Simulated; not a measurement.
# Si2 (disilicon) at UB2PLYP/6-31G

Aim: the vertical electron affinity of Si2 (disilicon) at UB2PLYP/6-31G, from 2 runs. 

Program for the calculation: unnamed code.

65 further runs of the same task are left out: 32 that didn't finish, 33 set aside as unsound or not needed.

**Experimental background.**

Disilicon, Si₂: bond, vibration and ionisation of the free molecule

Si₂ has a triplet ground state, X ³Σg⁻, in which a filled σ orbital and two unpaired electrons in the bonding π orbitals together make up roughly a double bond. Reference works put its equilibrium length at 2.24 Å [2], 2.245 Å [3] and 2.25 Å [4], which agree within rounding. The harmonic frequency ωe of the same state is compiled as 510.9 cm⁻¹ [2] and 511.0 cm⁻¹ [4], from spectroscopic data.

The strength of the bond is less settled: the compiled dissociation energies are 314 kJ/mol [5] and 78.1 kcal/mol [6], the second being higher by about 13 kJ/mol. It also lies above the usual value of about 310 kJ/mol, to which the first is close. A dissociation energy taken at zero kelvin, from the lowest vibrational level to ground-state atoms, is smaller than the well depth from a calculation without spin-orbit coupling by about 7 kJ/mol, of which zero-point motion makes up about 3 and the spin-orbit lowering of the two atoms about 4.

Removing one electron from the dimer takes 7.92 eV, a compiled first ionisation potential [1].

Two excited states are represented by compiled frequencies from electronic absorption of matrix-isolated molecules. The D ³Πu state has ωe = 530 cm⁻¹, for silicon vapour trapped in neon or argon [7], slightly above the ground-state frequency. The H ³Σu⁻ state has only 260 cm⁻¹, at 14 K in a matrix where silane had been photolysed [7], which points to a much softer bond.

Sources

[1] a printed reference work, on ionic radii, ionisation potentials and electron affinities
[2] a printed reference work, on molecular orbitals and spectroscopic parameters of dimers
[3] a printed reference work, on spectroscopic constants of diatomic molecules
[4] a printed reference work, on spectroscopic constants of diatomic molecules
[5] a printed reference work, on melting points, boiling points and bond dissociation energies
[6] a printed reference work, on polar covalent bond energies of small molecules
[7] a printed reference work, on spectra of matrix-isolated diatomic molecules

The runs below aren't set against these values.

## Step 1: The structure to begin with

Si2 has 2 atoms, charge 0, and is taken as a triplet. SMILES: `[Si]=[Si]`. Geometry: relaxed at GFN2-xTB.

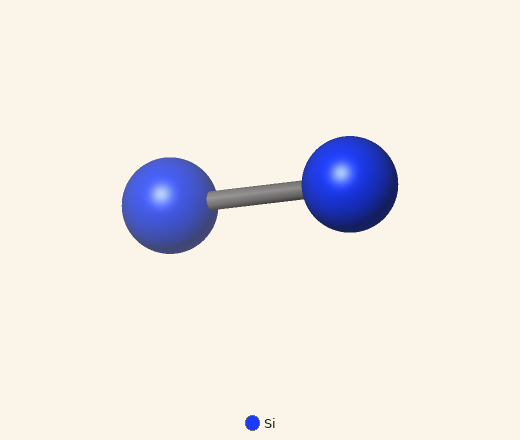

Viewed from a chosen angle; silicon blue.

## Step 2: A single-point energy at UB2PLYP/6-31G

File in.yaml:

```yaml
crystal:
  periodic: [false, false, false]
  atoms:
    - {symbol: Si, position_ang: [0.000000, 0.000000, 0.000000]}
    - {symbol: Si, position_ang: [0.000000, 0.000000, 2.174210]}
basis:
  gaussian:
    orbitals: 6-31G
magnetization:
  spin_polarized: true
  initial_magnetization: 2
hamiltonian:
  xc: {name: B2PLYP}
correlation:
  frozen_orbitals: {Si: 5}
accuracy: high
```

Run with:

```bash
$ dft run in.yaml --threads 1 --pin off --max-ram 2610MiB --events-out events.jsonl --progress --plain --runs-dir runs
```

Output:

```text
Warning: RAYON_NUM_THREADS=1 ignored (pool sized by the plan → 1); use --threads N
Functional definition: B2PLYP
  name "B2PLYP"
  parameter a = 0.53
  parameter c = 0.27
  exchange = (1 - a)*b88_x + a*exact_x
  correlation = (1 - c)*lyp_c + c*(mp2_os + mp2_ss)
504 factors; integrals over basis functions are off by at most 2.8e-9 eV
mean field evaluation 1: about -15741.3488 eV, gradient 2.2e0 eV
mean field evaluation 2: about -15741.3532 eV, gradient 2.2e0 eV
mean field evaluation 4: about -15741.4361 eV, gradient 1.7e-1 eV
mean field evaluation 8: about -15741.4366 eV, gradient 4.6e-4 eV
mean field evaluation 16: about -15741.4366 eV, gradient 1.5e-7 eV
mean field evaluation 32: about -15741.4726 eV, gradient 4.0e-7 eV
mean field evaluation 64: about -15741.3003 eV, gradient 1.3e0 eV
mean field -15741.47264198 eV, -578.4884496396 hartree, gradient 2.2e-8 eV, S^2 2.016370; 8 other end points of the search recorded, 0 dependent functions left out
10 core orbitals not correlated: weight in the atoms' cores, before any rotation towards them, 1.000 or more for the frozen orbitals, at most 0.000 for the correlated occupied ones
reference -15741.47265844 eV, -578.4884502442 hartree; 5, 3 occupied and 11, 13 virtual orbitals, 504 factors
second order -2.82678706 eV of doubles, -0.00000000 eV of singles
Total energy: -15742.23589095 eV, -578.5164985215 hartree
```

It took 6.3 s on 1 thread of Arm Neoverse V1, shared host; peak memory 0.12 GiB.

## Step 3: The doublet anion, same level

File run.yaml:

```yaml
crystal:
  periodic: [false, false, false]
  atoms:
    - {symbol: Si, position_ang: [0.000000, 0.000000, 0.000000]}
    - {symbol: Si, position_ang: [0.000000, 0.000000, 2.174210]}
basis:
  gaussian: {orbitals: 6-31G}
total_charge: -1
magnetization: {spin_polarized: true, initial_magnetization: 1}
hamiltonian: {xc: {name: B2PLYP}}
correlation: {frozen_orbitals: {Si: 5}}
accuracy: high
```

Run with:

```bash
$ dft run run.yaml --threads 1 --pin off --max-ram 2610MiB --events-out events.jsonl --progress --plain --runs-dir runs
```

Output, cut to the lines that bear on the results:

```text
Warning: RAYON_NUM_THREADS=1 ignored (pool sized by the plan → 1); use --threads N
Functional definition: B2PLYP
  name "B2PLYP"
[...]
504 factors; integrals over basis functions are off by at most 2.8e-9 eV
[...]
mean field -15743.15065602 eV, -578.5501155181 hartree, gradient 1.1e-8 eV, S^2 0.755139; 8 other end points of the search recorded, 0 dependent functions left out
10 core orbitals not correlated: weight in the atoms' cores, before any rotation towards them, 1.000 or more for the frozen orbitals, at most 0.000 for the correlated occupied ones
reference -15743.15067171 eV, -578.5501160944 hartree; 5, 4 occupied and 11, 12 virtual orbitals, 504 factors
second order -3.45497358 eV of doubles, -0.00000000 eV of singles
Total energy: -15744.08351457 eV, -578.5843974374 hartree
```

Wall time 6.6 s (1 thread of Arm Neoverse V1, shared host); peak memory 0.12 GiB.

## Step 4: Summary of results

Level: UB2PLYP/6-31G, 10 core orbitals frozen.

```
                                         quantity          value
                        triplet Si2: total energy  -578.51650 Eh
                                triplet Si2: ⟨S²⟩          2.016
                      doublet anion: total energy  -578.58440 Eh
                              doublet anion: ⟨S²⟩          0.755
vertical electron affinity (to the doublet anion)       1.848 eV
```

In words: At fixed nuclei the extra electron is bound by 1.85 eV (178 kJ/mol).
